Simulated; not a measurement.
# SiHCl3 (trichlorosilane): CCSDTQ/STO-3G

What is the energy change on altering one bond length of SiHCl3 (trichlorosilane) at CCSDTQ/STO-3G? 

The calculation is run with an electronic-structure code.

56 further runs of the same task are left out: 10 that didn't finish, 46 set aside as unsound or not needed.

**Experimental background.**

Q: What are the ionisation energies?
A: Photoelectron spectroscopy gives compiled vertical values of 11.94 eV for the a₂ chlorine lone pair and 14.75 eV for the e Si–Cl σ orbital [1].

Q: What is known of the structure and charge distribution?
A: Reference works give an Si–Cl bond length of 2.02 Å, an old value [5], and a total dipole moment of 0.86 D [2].

Q: Where do the Si–H vibrations lie?
A: Older compiled values put the stretch at 2256 cm⁻¹ and the doubly degenerate bend at 802 cm⁻¹ [6]. Later gas-phase values for the bend are about 10 cm⁻¹ higher. The stretch is tabulated as ω_e but is an observed fundamental; anharmonicity places the harmonic wavenumber roughly 70–80 cm⁻¹ above it.

Q: How strong is the Si–H bond?
A: An older compiled dissociation energy is 91.3 kcal/mol at 298 K [4]; later determinations are higher. Zero-point energy, partly offset by the thermal terms, makes the purely electronic dissociation energy larger than the 298 K value by roughly 4 kcal/mol.

Q: How readily do radicals abstract the hydrogen?
A: Arrhenius fits to gas kinetics give compiled activation energies of 4.3 kcal/mol for CH₃, forming CH₄ and SiCl₃, and 6.0 kcal/mol for CF₃, forming CHF₃ and SiCl₃ [3]. These are temperature coefficients of the rate, not classical barrier heights.

Sources

[1] a printed reference work, on photoelectron ionization energies of small inorganic molecules
[2] a printed reference work, on dielectric and dipole properties of inorganic substances
[3] a printed reference work, on gas-phase hydrogen abstraction by radicals from silanes
[4] a printed reference work, on bond dissociation energies of polyatomic molecules
[5] a printed reference work, on covalent bond distances in inorganic molecules
[6] a printed reference work, on molecular constants of gaseous chlorine compounds

The runs below aren't set against these values.

## Step 1: The system as given

SiHCl3 has 5 atoms, charge 0, and is taken as a singlet. SMILES: `Cl[SiH](Cl)Cl`. Geometry: relaxed at PBE0-D4/def2-TZVP.

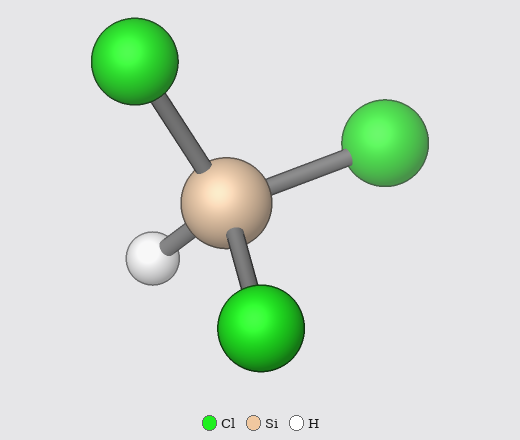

The structure, seen from a chosen angle (chlorine green, silicon light orange, hydrogen white).

## Step 2: A single-point energy at CCSDTQ/STO-3G

The input, molecule.yaml:

```yaml
crystal:
  periodic: [false, false, false]
  atoms:
    - symbol: Cl
      position_ang: [1.690930, -0.571430, 0.891880]
    - symbol: Si
      position_ang: [-0.081300, -0.012690, 0.075440]
    - symbol: Cl
      position_ang: [0.017700, 1.933700, -0.491290]
    - symbol: Cl
      position_ang: [-0.476020, -1.170520, -1.544190]
    - symbol: H
      position_ang: [-1.151310, -0.179060, 1.068150]
basis:
  gaussian:
    orbitals: STO-3G
scf:
  omitted_lower_state_checks: [cluster_reference, increment]
correlation:
  method: ccsdtq
  frozen_orbitals: {Cl: 5, H: 0, Si: 5}
accuracy: high
```

Run with:

```console
$ dft run molecule.yaml --threads 1 --pin off --max-ram 3480MiB --events-out events.jsonl --progress --plain --runs-dir runs
```

The log of the run (excerpt; [...] marks lines left out):

```text
Warning: RAYON_NUM_THREADS=1 ignored (pool sized by the plan → 1); use --threads N
Functional definition: HF
  name "HF"
[...]
712 factors; integrals over basis functions are off by at most 2.0e-8 eV
[...]
mean field -44900.90914000 eV, -1650.0779759657 hartree, gradient 6.3e-8 eV, S^2 0.000000; 0 other end points of the search recorded, 0 dependent functions left out
20 core orbitals not correlated: weight in the atoms' cores, before any rotation towards them, 1.000 or more for the frozen orbitals, at most 0.000 for the correlated occupied ones
reference -44900.90914000 eV, -1650.0779759657 hartree; 13, 13 occupied and 4, 4 virtual orbitals, 712 factors
second order -1.29271207 eV of doubles, -0.00000000 eV of singles
cycle   1  -1.54568795 eV  change   -2.5e-1 eV  update   5.4e-2
[...]
cycle  19  -1.73271731 eV  change   -1.4e-9 eV  update   2.2e-9
Total energy: -44902.64185731 eV, -1650.1416521522 hartree
Checks for a lower state left out: cluster_reference, increment
```

Wall time 19 s (1 thread of Arm Neoverse V2, shared host); peak memory 0.34 GiB.

## Step 3: The distorted shape

The input, input.yaml:

```yaml
crystal:
  periodic: [false, false, false]
  atoms:
    - {symbol: Cl, position_ang: [1.789612, -0.281968, 1.296794]}
    - {symbol: Si, position_ang: [0.017382, 0.276772, 0.480354]}
    - {symbol: Cl, position_ang: [0.116382, 2.223162, -0.086376]}
    - {symbol: Cl, position_ang: [-0.476020, -1.170520, -1.544190]}
    - {symbol: H, position_ang: [-1.052628, 0.110402, 1.473064]}
basis:
  gaussian:
    orbitals: STO-3G
correlation:
  method: ccsdtq
  frozen_orbitals: {Cl: 5, H: 0, Si: 5}
accuracy: high
scf:
  omitted_lower_state_checks: [cluster_reference, increment]
```

Run with:

```console
$ dft run input.yaml --threads 1 --pin off --max-ram 3480MiB --events-out events.jsonl --progress --plain --runs-dir runs
```

The log of the run (excerpt; [...] marks lines left out):

```text
Warning: RAYON_NUM_THREADS=1 ignored (pool sized by the plan → 1); use --threads N
[... 2 set-up lines as earlier in the session ...]
[...]
700 factors; integrals over basis functions are off by at most 1.7e-8 eV
[...]
mean field -44899.34861181 eV, -1650.0206276124 hartree, gradient 7.4e-9 eV, S^2 0.000000; 0 other end points of the search recorded, 0 dependent functions left out
20 core orbitals not correlated: weight in the atoms' cores, before any rotation towards them, 1.000 or more for the frozen orbitals, at most 0.000 for the correlated occupied ones
reference -44899.34861181 eV, -1650.0206276124 hartree; 13, 13 occupied and 4, 4 virtual orbitals, 700 factors
second order -1.54107766 eV of doubles, -0.00000000 eV of singles
cycle   1  -1.85508400 eV  change   -3.1e-1 eV  update   7.4e-2
[...]
cycle  23  -2.13691031 eV  change   5.2e-10 eV  update   2.8e-9
Total energy: -44901.48552212 eV, -1650.0991576179 hartree
Checks for a lower state left out: cluster_reference, increment
```

Run time: 22 s. Hardware: 1 thread of Arm Neoverse V2, shared host; peak memory 0.34 GiB.

## Step 4: Results

Level: CCSDTQ/STO-3G, 20 core orbitals frozen.

| quantity | value |
| --- | --- |
| first shape: total energy | -1650.14165 Eh |
| first shape: correlation energy (20 core orbitals frozen) | -63.7 mEh |
| first shape: T1 diagnostic | 0.005 |
| distorted shape: total energy | -1650.09916 Eh |
| distorted shape: correlation energy (20 core orbitals frozen) | -78.5 mEh |
| distorted shape: T1 diagnostic | 0.009 |
| energy change with the Si2–Cl4 bond stretched from 2.030 to 2.537 Å | 1.156 eV |

With the Si2–Cl4 bond stretched from 2.030 to 2.537 Å the energy rises by 1.16 eV (27 kcal/mol). The first shape isn't relaxed at this level, so the change isn't measured from a minimum. The minimal basis adds a large error of its own.
